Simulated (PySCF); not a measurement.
**As2 (SMILES [As]#[As]): levels of theory compared**

Wanted: a comparison of 6 runs (BHLYP/def2-TZVPPD, PBE/def2-TZVPPD, PBE0/def2-TZVPPD, r2SCAN/def2-TZVPPD, revPBE/def2-TZVPPD, CCSD(T)/def2-TZVPPD) of As2. The job is set up through a Python script.

The calculation is run with PySCF 2.14.0.

2 further runs of the same task are left out: 2 set aside as unsound or not needed.

**Experimental background.**

The values describe the free arsenic dimer and come from reference works. For the ground state, X ¹Σg⁺, the compiled equilibrium bond length is 2.103 Å [1] and the compiled harmonic frequency ωe is 429.6 cm⁻¹ [1]. Both refer to the minimum of the potential curve, so a computed bond length and harmonic frequency can be set directly beside them.

The dissociation energy is given as 3.96 eV [1], 91 kcal/mol [3] and 91.6 kcal/mol [4], the last being an old compiled value. The three agree to within 1 kcal/mol, but reference works often draw on the same measurements, so this need not be independent confirmation. The energy is that of breaking the whole triple bond, and the separated atoms have to be computed in their spin-polarised quartet ground state.

The first ionisation potential is compiled as 9.69 eV [2]. It is a difference in total energy between cation and molecule, not an orbital energy.

The enthalpy of formation of the gas from the elements is listed as 53.30 kcal/mol at 0 K [5] and 53.1 kcal/mol at 298.15 K [5]. These are old values and later evaluations are lower, so neither is a sound benchmark. The comparison would also test the description of solid arsenic, the reference state, as much as that of the molecule.

Sources

[1] a printed reference work, on molecular orbitals and spectroscopic parameters of dimers
[2] a printed reference work, on ionic radii, ionisation potentials and electron affinities
[3] a printed reference work, on polar covalent bond energies of small molecules
[4] a printed reference work, on covalent bond energies and electronegativity of elements
[5] a printed reference work, on standard thermochemical data for arsenic and barium compounds

This is context; the session makes no direct comparison.

## (1) The structure to begin with

As2: 2 atoms, total charge 0, spin state singlet. SMILES: `[As]#[As]`. The As1–As2 distance was set to 2.716 Å, away from the relaxed value.

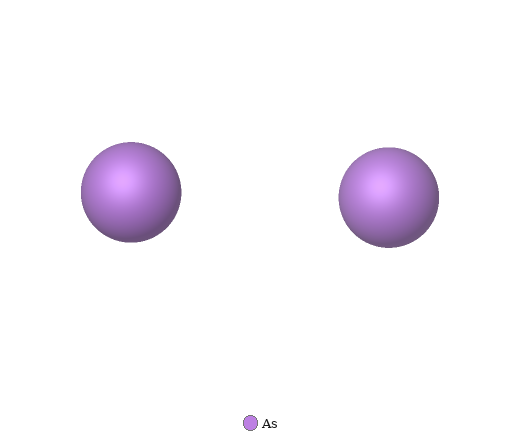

The structure, seen from a chosen angle (arsenic purple).

## (2) A single-point energy at BHLYP/def2-TZVPPD (run 1)

input.py reads:

```python
from pyscf import gto, dft

mol = gto.Mole()
mol.atom = '''
As   0.000000   0.000000  -0.624210
As   0.000000   0.000000   2.091490
'''
mol.spin = 0
mol.verbose = 3
mol.max_memory = 1860
mol.basis = 'def2-tzvppd'
mol.build()

mf = dft.RKS(mol)
mf.xc = 'bhandhlyp'
mf.conv_tol = 1e-10
mf.grids.level = 5
mf.kernel()
if not mf.converged:
    mf = mf.newton().run(mf.mo_coeff, mf.mo_occ)

e_final = mf.e_tot
print('E(%s) = %.9f' % ('BHLYP', e_final))
```

Launch:

```
OMP_NUM_THREADS=1 python input.py
```

The program printed:

```text
converged SCF energy = -4471.61698347621
E(BHLYP) = -4471.616983476
```

Wall time 9 s (1 thread of Arm Neoverse V2, shared host); peak memory 0.54 GiB.

## (3) The energy at PBE/def2-TZVPPD (run 2)

calc.py reads:

```python
from pyscf import gto, dft

mol = gto.M(
    atom='As 0.000000 -0.000000 -0.624210; As -0.000000 0.000000 2.091490',
    verbose=3,
    spin=0,
    charge=0,
    basis='def2-tzvppd',
    max_memory=1860,
)

mf = dft.RKS(mol, xc='pbe')
mf.conv_tol = 1e-10
mf.grids.level = 5
mf.kernel()
if not mf.converged:
    mf = mf.newton().run(mf.mo_coeff, mf.mo_occ)

e_final = mf.e_tot
print('Final energy', e_final)
```

Launch:

```
OMP_NUM_THREADS=1 python calc.py
```

The program printed:

```text
SCF not converged.
SCF energy = -4471.01894560982
converged SCF energy = -4471.01894561083
Final energy -4471.018945610828
```

It took 13 s on 1 thread of Arm Neoverse V2, shared host; peak memory 0.56 GiB.

Runs 3 to 4 aren't shown in full; the table further down has their settings and results.

## (4) The energy at revPBE/def2-TZVPPD (run 5)

input.xyz reads:

```xyz
2
As2
As     0.000000     0.000000    -0.624210
As     0.000000     0.000000     2.091490
```

calc.py reads:

```python
from pyscf import gto, dft

mol = gto.M(
    atom='input.xyz',
    basis='def2-tzvppd',
    max_memory=1860,
    verbose=3,
    spin=0,
)

ks = dft.RKS(mol, xc='revpbe')
ks.conv_tol = 1e-10
ks.grids.level = 5
ks.kernel()
if not ks.converged:
    ks = ks.newton().run(ks.mo_coeff, ks.mo_occ)

energy = ks.e_tot
print(f'total energy: {energy:.8f} hartree')
```

Launch:

```
OMP_NUM_THREADS=1 python calc.py
```

The program printed:

```text
SCF not converged.
SCF energy = -4471.33603783149
converged SCF energy = -4471.33603783923
total energy: -4471.33603784 hartree
```

Wall time 13 s (1 thread of Arm Neoverse V2, shared host); peak memory 0.56 GiB.

## (5) A single-point energy at CCSD(T)/def2-TZVPPD (run 6)

job.py reads:

```python
from pyscf import gto, cc

mol = gto.Mole()
mol.atom = '''
As     0.000000     0.000000    -1.179586
As     0.000000     0.000000     3.952343
'''
mol.basis = 'def2-tzvppd'
mol.unit = 'bohr'
mol.max_memory = 1860
mol.spin = 0
mol.verbose = 3
mol.build()

mf = mol.RHF()
mf.conv_tol = 1e-10
mf.kernel()
if not mf.converged:
    mf = mf.newton().run(mf.mo_coeff, mf.mo_occ)

mycc = cc.CCSD(mf, frozen=18)
mycc.kernel()
e_t = mycc.ccsd_t()
e_tot = mycc.e_tot + e_t
print('E(%s) = %.9f' % ('CCSD(T)', e_tot))
```

Launch:

```
OMP_NUM_THREADS=1 python job.py
```

The program printed:

```text
converged SCF energy = -4468.27693397112
E(CCSD) = -4468.824126157919  E_corr = -0.5471921867955942
CCSD(T) correction = -0.0442281172145055
E(CCSD(T)) = -4468.868354275
```

Wall time 79 s (1 thread of Arm Neoverse V2, shared host); peak memory 0.71 GiB.

## (6) Overview of the runs

```csv
run,level,integration grid,frozen core orbitals,energy (Eh),dipole moment (D) of the reference,HOMO energy (eV),LUMO energy (eV),wall time
1,BHLYP/def2-TZVPPD,5,–,-4471.616983,0.00,-7.03,-3.13,9 s
2,PBE/def2-TZVPPD,5,–,-4471.018946,0.00,-5.72,-4.39,13 s
3,PBE0/def2-TZVPPD,5,–,-4471.118057,0.00,-6.49,-3.85,8.7 s
4,r2SCAN/def2-TZVPPD,5,–,-4471.652130,0.00,-5.98,-4.51,14 s
5,revPBE/def2-TZVPPD,5,–,-4471.336038,0.00,-5.67,-4.34,13 s
6,CCSD(T)/def2-TZVPPD,–,18,-4468.868354,0.00,-7.81,-1.29,79 s
```

## (7) What came out

| quantity | value |
| --- | --- |
| run 6: total energy | -4468.86835 Eh |
| run 6: dipole moment (Hartree–Fock density) | 0.00 D |
| run 6: HOMO energy (Hartree–Fock orbitals) | -7.81 eV |
| run 6: LUMO energy (Hartree–Fock orbitals) | -1.29 eV |
| run 6: HOMO–LUMO gap (Hartree–Fock orbitals) | 6.52 eV |
| run 6: correlation energy (18 core orbitals frozen) | -591.4 mEh |
| run 6: (T) correction | -44.23 mEh |
| run 6: T1 diagnostic | 0.019 |

In words: Over runs 1, 2, 3, 4, 5 the HOMO–LUMO gap runs from 1.33 eV (PBE/def2-TZVPPD) to 3.89 eV (BHLYP/def2-TZVPPD). Totals of different functionals can't be ranked against each other. All runs together took 2.3 min, the longest 79 s.
